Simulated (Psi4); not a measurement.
# SiH4 (silane): M06-L/cc-pVTZ

Aim: the vertical singlet–triplet gap of SiH4 (silane) at M06-L/cc-pVTZ, from 2 runs. 

The calculation is run with Psi4 1.11.

3 further runs of the same task are left out: 3 that didn't finish.

**What is known from experiment.**

All values here are for the gas-phase molecule and come from reference works, so they suit general comparison rather than fine tests. The Si–H bond length is given as 1.480 ± 0.005 Å [3], with 1.479 Å [1] and 1.481 Å [2] beside it.

The vibrational fundamentals include the symmetric stretch ν₁ (a₁) at 2187.0 cm⁻¹, the antisymmetric stretch ν₃ (t₂) at 2190.6 cm⁻¹ and the bend ν₄ (t₂) at 914.2 cm⁻¹ [7]. Anharmonicity puts the observed stretches roughly 80 cm⁻¹ below harmonic frequencies, far more than the gap between the two.

The standard enthalpy of formation of the gas is 34.3 kJ/mol [4]; another compilation gives 8.2 kcal/mol at 298.15 K [6], which is the same value within rounding. Relative to a static reaction energy from solid silicon and H₂, zero-point motion raises the enthalpy by about 20 kJ/mol, and thermal terms at room temperature lower it by about 10 kJ/mol.

The first ionisation energy is 11.00 ± 0.02 eV [10]. This corresponds to the adiabatic threshold; vertical ionisation lies more than 1 eV higher, because the cation distorts strongly from the tetrahedral shape.

For the Si 2p core level, Rydberg series limits in soft X-ray absorption lie at 107.2 eV (2p₃/₂) and 107.8 eV (2p₁/₂) [9]. The difference of 0.6 eV is the spin-orbit splitting. Photoelectron spectroscopy gives a Si 2p binding energy of 107.1 eV [12], slightly below both limits.

Gas-kinetic measurements give Arrhenius activation energies for hydrogen abstraction. For attack by CF₃ they are 4.9 kcal/mol with SiH₄ and 6.0 kcal/mol with SiD₄; for CH₃ they are 6.9 and 8.2 kcal/mol [8]. Deuteration thus raises the activation energy by 1.1 and 1.3 kcal/mol, in the direction expected from the lower zero-point energy of the Si–D bond. These are fitted rate parameters, not classical barrier heights.

The remaining values are less secure. The bend ν₂ (e) is listed at 974.6 cm⁻¹ [7], a little above the usual value of about 970 cm⁻¹. Stretching frequencies of 2180 cm⁻¹ (symmetric) and 2183 cm⁻¹ (antisymmetric) [1] are old and several cm⁻¹ too low. A formation enthalpy of 30.54 kJ/mol [5] is likewise an older figure, below the now usual 34 kJ/mol. The average dipole polarizability of 5.44 × 10⁻²⁴ cm³ [11] is unusually high, the usual value being about 4.8 × 10⁻²⁴ cm³.

Sources

[1] a printed reference work, on XH stretching frequencies of simple hydrides
[2] a printed reference work, on equilibrium geometries of small hydride molecules
[3] a printed reference work, on bond lengths and angles of inorganic molecules
[4] a printed reference work, on standard thermodynamic data of inorganic substances
[5] a printed reference work, on standard thermochemical data of inorganic and organic substances
[6] a printed reference work, on standard thermochemical properties of inorganic compounds
[7] a printed reference work, on vibrational frequencies of small polyatomic molecules
[8] a printed reference work, on gas-phase hydrogen abstraction by radicals from silanes
[9] a printed reference work, on synchrotron absorption and photoionization spectroscopy of molecules
[10] a printed reference work, on ionisation energies of gas-phase atoms and small molecules
[11] a printed reference work, on average electric dipole polarizabilities of molecules
[12] a printed reference work, on core-level binding energies from photoelectron spectroscopy

The runs below aren't set against these values.

### 1 The molecule

SiH4: 5 atoms, total charge 0, spin state singlet. SMILES: `[SiH4]`. Geometry: relaxed at PBE0-D4/def2-TZVP.

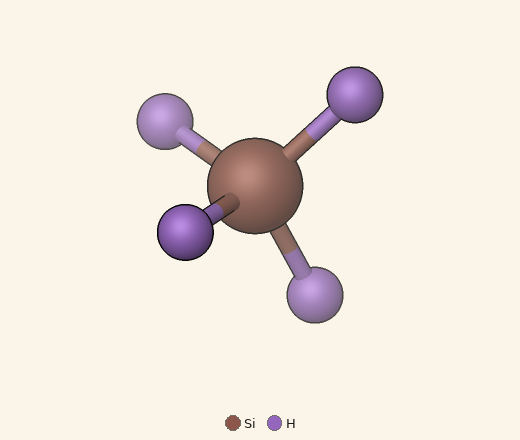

Viewed from a chosen angle; silicon brown, hydrogen purple.

### 2 Energy and forces at M06-L/cc-pVTZ

Input file h4si.xyz:

```xyz
5
H4Si
Si     0.000000     0.000000    -0.000100
H      0.967600    -0.688400     0.890900
H     -1.331000     0.044900     0.656000
H     -0.105100    -0.740300    -1.282600
H      0.468500     1.383800    -0.264200
```

Input file run_ase.py:

```python
import numpy as np
from ase.calculators.psi4 import Psi4
from ase.io import read

a = read('h4si.xyz')
calc = Psi4(atoms=a, method='m06-l', basis='cc-pVTZ', memory='1600MB', num_threads=1, charge=0, multiplicity=1, label='psi4-calc')
calc.psi4.set_options({'puream': True, 'e_convergence': 1e-09, 'd_convergence': 1e-08, 'scf_type': 'pk', 'dft_radial_points': 99, 'dft_spherical_points': 590})
a.calc = calc

forces = a.get_forces()
print(f'energy: {a.get_potential_energy():.6f} eV')
print('forces / eV A^-1')
print(np.round(forces, 5))
```

Launch:

```sh
$ python run_ase.py
```

psi4-calc.dat:

```text
[...]
  Running in c1 symmetry.
[...]
  Nuclear repulsion =   21.270588269772578
[...]
  Multiplicity = 1
[...]
  Nalpha       = 9
  Nbeta        = 9
[...]
    Number of basis functions: 90
[...]
   @RKS iter   1:  -291.85490325979458   -3.39620e-01   3.14280e-03 ADIIS/DIIS
[...]
   @RKS iter   9:  -291.89477153175750   -2.21689e-12   5.89820e-09 DIIS
[...]
    Orbital Energies [Eh]
    ---------------------
    Doubly Occupied:
       1A    -65.827460     2A     -5.238874     3A     -3.547342
       4A     -3.547341     5A     -3.547340     6A     -0.511281
       7A     -0.323358     8A     -0.323344     9A     -0.323326
[...]
  @RKS Final Energy:  -291.89477153175750
   => Energetics <=
    Nuclear Repulsion Energy =             21.2705882697725777
    One-Electron Energy =                -445.7547103457775393
    Two-Electron Energy =                 154.9944629119461297
    DFT Exchange-Correlation Energy =     -22.4051123676986563
    Empirical Dispersion Energy =           0.0000000000000000
    VV10 Nonlocal Energy =                  0.0000000000000000
    Total Energy =                       -291.8947715317574989
[...]
 Multipole Moments:
 ------------------------------------------------------------------------------------
     Multipole            Electronic (a.u.)      Nuclear  (a.u.)        Total (a.u.)
 ------------------------------------------------------------------------------------
 L = 1.  Multiply by 2.5417464519 to convert [e a0] to [Debye]
 Dipole X            :          0.0000127            0.0000000            0.0000127
 Dipole Y            :          0.0000544            0.0000000            0.0000544
 Dipole Z            :         -0.0005986            0.0004094           -0.0001892
 Magnitude           :                                                    0.0001973
[...]
  -Total Gradient:
     Atom            X                  Y                   Z
    ------   -----------------  -----------------  -----------------
       1       -0.000000999433    -0.000001960290    -0.000029723290
       2        0.001894021925    -0.001324960626     0.001756546936
       3       -0.002600787582     0.000098240982     0.001297903517
       4       -0.000196642128    -0.001429124572    -0.002510252141
       5        0.000917827751     0.002739564019    -0.000503481128
[...]
```

Standard output:

```text
energy: -7942.861307 eV
forces / eV A^-1
[[ 5.0000e-05  1.0000e-04  1.5300e-03]
 [-9.7390e-02  6.8130e-02 -9.0330e-02]
 [ 1.3374e-01 -5.0500e-03 -6.6740e-02]
 [ 1.0110e-02  7.3490e-02  1.2908e-01]
 [-4.7200e-02 -1.4087e-01  2.5890e-02]]
```

Wall time 36 s (1 thread of Intel Xeon Platinum 8223CL at 3.00GHz (Skylake/Cascade Lake), shared host); peak memory 1.2 GiB.

### 3 The triplet, same level

Input file h4si.py:

```python
import psi4

psi4.set_memory(1600000000)
psi4.set_num_threads(1)
psi4.set_output_file('psi4.out', False)

geom = psi4.geometry("""
0 3
Si
H 1 1.484596
H 1 1.484602 2 109.45802
H 1 1.484553 2 109.4747 3 -119.99887
H 1 1.484636 4 109.47908 2 120.00375
units angstrom
symmetry c1
no_reorient
no_com
""")

psi4.set_options({
    'basis': 'cc-pVTZ',
    'reference': 'uks',
    'puream': True,
    'e_convergence': 1e-09,
    'd_convergence': 1e-08,
    'scf_type': 'pk',
    'dft_radial_points': 99,
    'dft_spherical_points': 590,
    'maxiter': 100,
})

E, wfn = psi4.gradient("m06-l", return_wfn=True)
psi4.oeprop(wfn, "DIPOLE", "WIBERG_LOWDIN_INDICES", "QUADRUPOLE", title="M06-L")
print('gradient / Eh bohr^-1')
print(E.np.round(6))
print(f'energy = {wfn.energy():.10f} Eh')
for k, v in sorted(psi4.core.scalar_variables().items()):
    print(f'{k:45s} {v:18.10f}')
```

Launch:

```sh
$ python h4si.py
```

psi4.out, cut to the lines that bear on the results:

```text
[...]
  Running in c1 symmetry.
[...]
  Nuclear repulsion =   21.270587480828532
[...]
  Multiplicity = 3
[...]
  Nalpha       = 10
  Nbeta        = 8
[...]
    Number of basis functions: 90
[...]
   @UKS iter   1:  -291.51064431801916    4.63841e-03   3.32572e-03 ADIIS/DIIS
[...]
   @UKS iter  29:  -291.57028960162427   -2.27374e-12   2.84663e-09 DIIS
[...]
   @S^2 Observed:                2.009595785E+00
[...]
  @UKS Final Energy:  -291.57028960162427
   => Energetics <=
    Nuclear Repulsion Energy =             21.2705874808285316
    One-Electron Energy =                -444.8399770945244427
    Two-Electron Energy =                 154.3033674555268533
    DFT Exchange-Correlation Energy =     -22.3042674434551564
    Empirical Dispersion Energy =           0.0000000000000000
    VV10 Nonlocal Energy =                  0.0000000000000000
    Total Energy =                       -291.5702896016242676
[...]
  -Total Gradient:
     Atom            X                  Y                   Z
    ------   -----------------  -----------------  -----------------
       1        0.000215707751     0.071529690627     0.051407071135
       2       -0.015327454641    -0.036746059889    -0.040274240573
       3        0.015241198631    -0.049614643924    -0.021487380141
       4        0.000633502291    -0.001470905744     0.017621527825
       5       -0.000775270873     0.016275112230    -0.007315829313
[...]
 Multipole Moments:
 ------------------------------------------------------------------------------------
     Multipole            Electronic (a.u.)      Nuclear  (a.u.)        Total (a.u.)
 ------------------------------------------------------------------------------------
 L = 1.  Multiply by 2.5417464519 to convert [e a0] to [Debye]
 Dipole X            :          0.0016443            0.0001718            0.0018160
 Dipole Y            :          0.4352358            0.0002782            0.4355139
 Dipole Z            :          0.3112959            0.0002458            0.3115417
 Magnitude           :                                                    0.5354754
 L = 2.  Multiply by 1.3450342976 to convert [e a0^2] to [Debye ang]
 Quadrupole XX       :        -22.0567102           10.4952863          -11.5614239
 Quadrupole XY       :          0.3453544           -0.0000839            0.3452705
[...]
```

The script printed:

```text
gradient / Eh bohr^-1
[[ 0.000216  0.07153   0.051407]
 [-0.015327 -0.036746 -0.040274]
 [ 0.015241 -0.049615 -0.021487]
 [ 0.000634 -0.001471  0.017622]
 [-0.000775  0.016275 -0.007316]]
energy = -291.5702896016 Eh
CURRENT ENERGY                                   -291.5702896016
CURRENT REFERENCE ENERGY                         -291.5702896016
DD SOLVATION ENERGY                                 0.0000000000
DFT FUNCTIONAL TOTAL ENERGY                      -291.5702896016
DFT TOTAL ENERGY                                 -291.5702896016
DFT VV10 ENERGY                                     0.0000000000
DFT XC ENERGY                                     -22.3042674435
GRID ELECTRONS ALPHA                                9.9999999213
GRID ELECTRONS BETA                                 7.9999999883
GRID ELECTRONS TOTAL                               17.9999999096
NUCLEAR REPULSION ENERGY                           21.2705874808
ONE-ELECTRON ENERGY                              -444.8399770945
PCM POLARIZATION ENERGY                             0.0000000000
PE ENERGY                                           0.0000000000
SCF ITERATION ENERGY                             -291.5702896016
SCF ITERATIONS                                     29.0000000000
SCF TOTAL ENERGY                                 -291.5702896016
TWO-ELECTRON ENERGY                               154.3033674555
XC GRID RADIAL POINTS                              99.0000000000
XC GRID SPHERICAL POINTS                          590.0000000000
XC GRID TOTAL POINTS                           280340.0000000000
```

It took 1.8 min on 1 thread of Intel Xeon Platinum 8223CL at 3.00GHz (Skylake/Cascade Lake), shared host; peak memory 1.1 GiB.

### 4 Results

Level: M06-L/cc-pVTZ.

| quantity | value |
| --- | --- |
| singlet: total energy | -291.89477 Eh |
| singlet: dipole moment | 0.00 D |
| singlet: HOMO energy | -8.80 eV |
| singlet: LUMO energy | 1.05 eV |
| singlet: HOMO–LUMO gap | 9.85 eV |
| singlet: largest force on an atom | 0.151 eV/Å |
| triplet: total energy | -291.57029 Eh |
| triplet: dipole moment | 1.36 D |
| triplet: HOMO energy (highest over α and β) | -0.76 eV |
| triplet: ⟨S²⟩ | 2.010 |
| triplet: largest force on an atom | 4.530 eV/Å |
| vertical energy of the triplet above the singlet | 8.830 eV |

In words: At this shape the triplet lies 8.83 eV (852 kJ/mol) above the singlet.
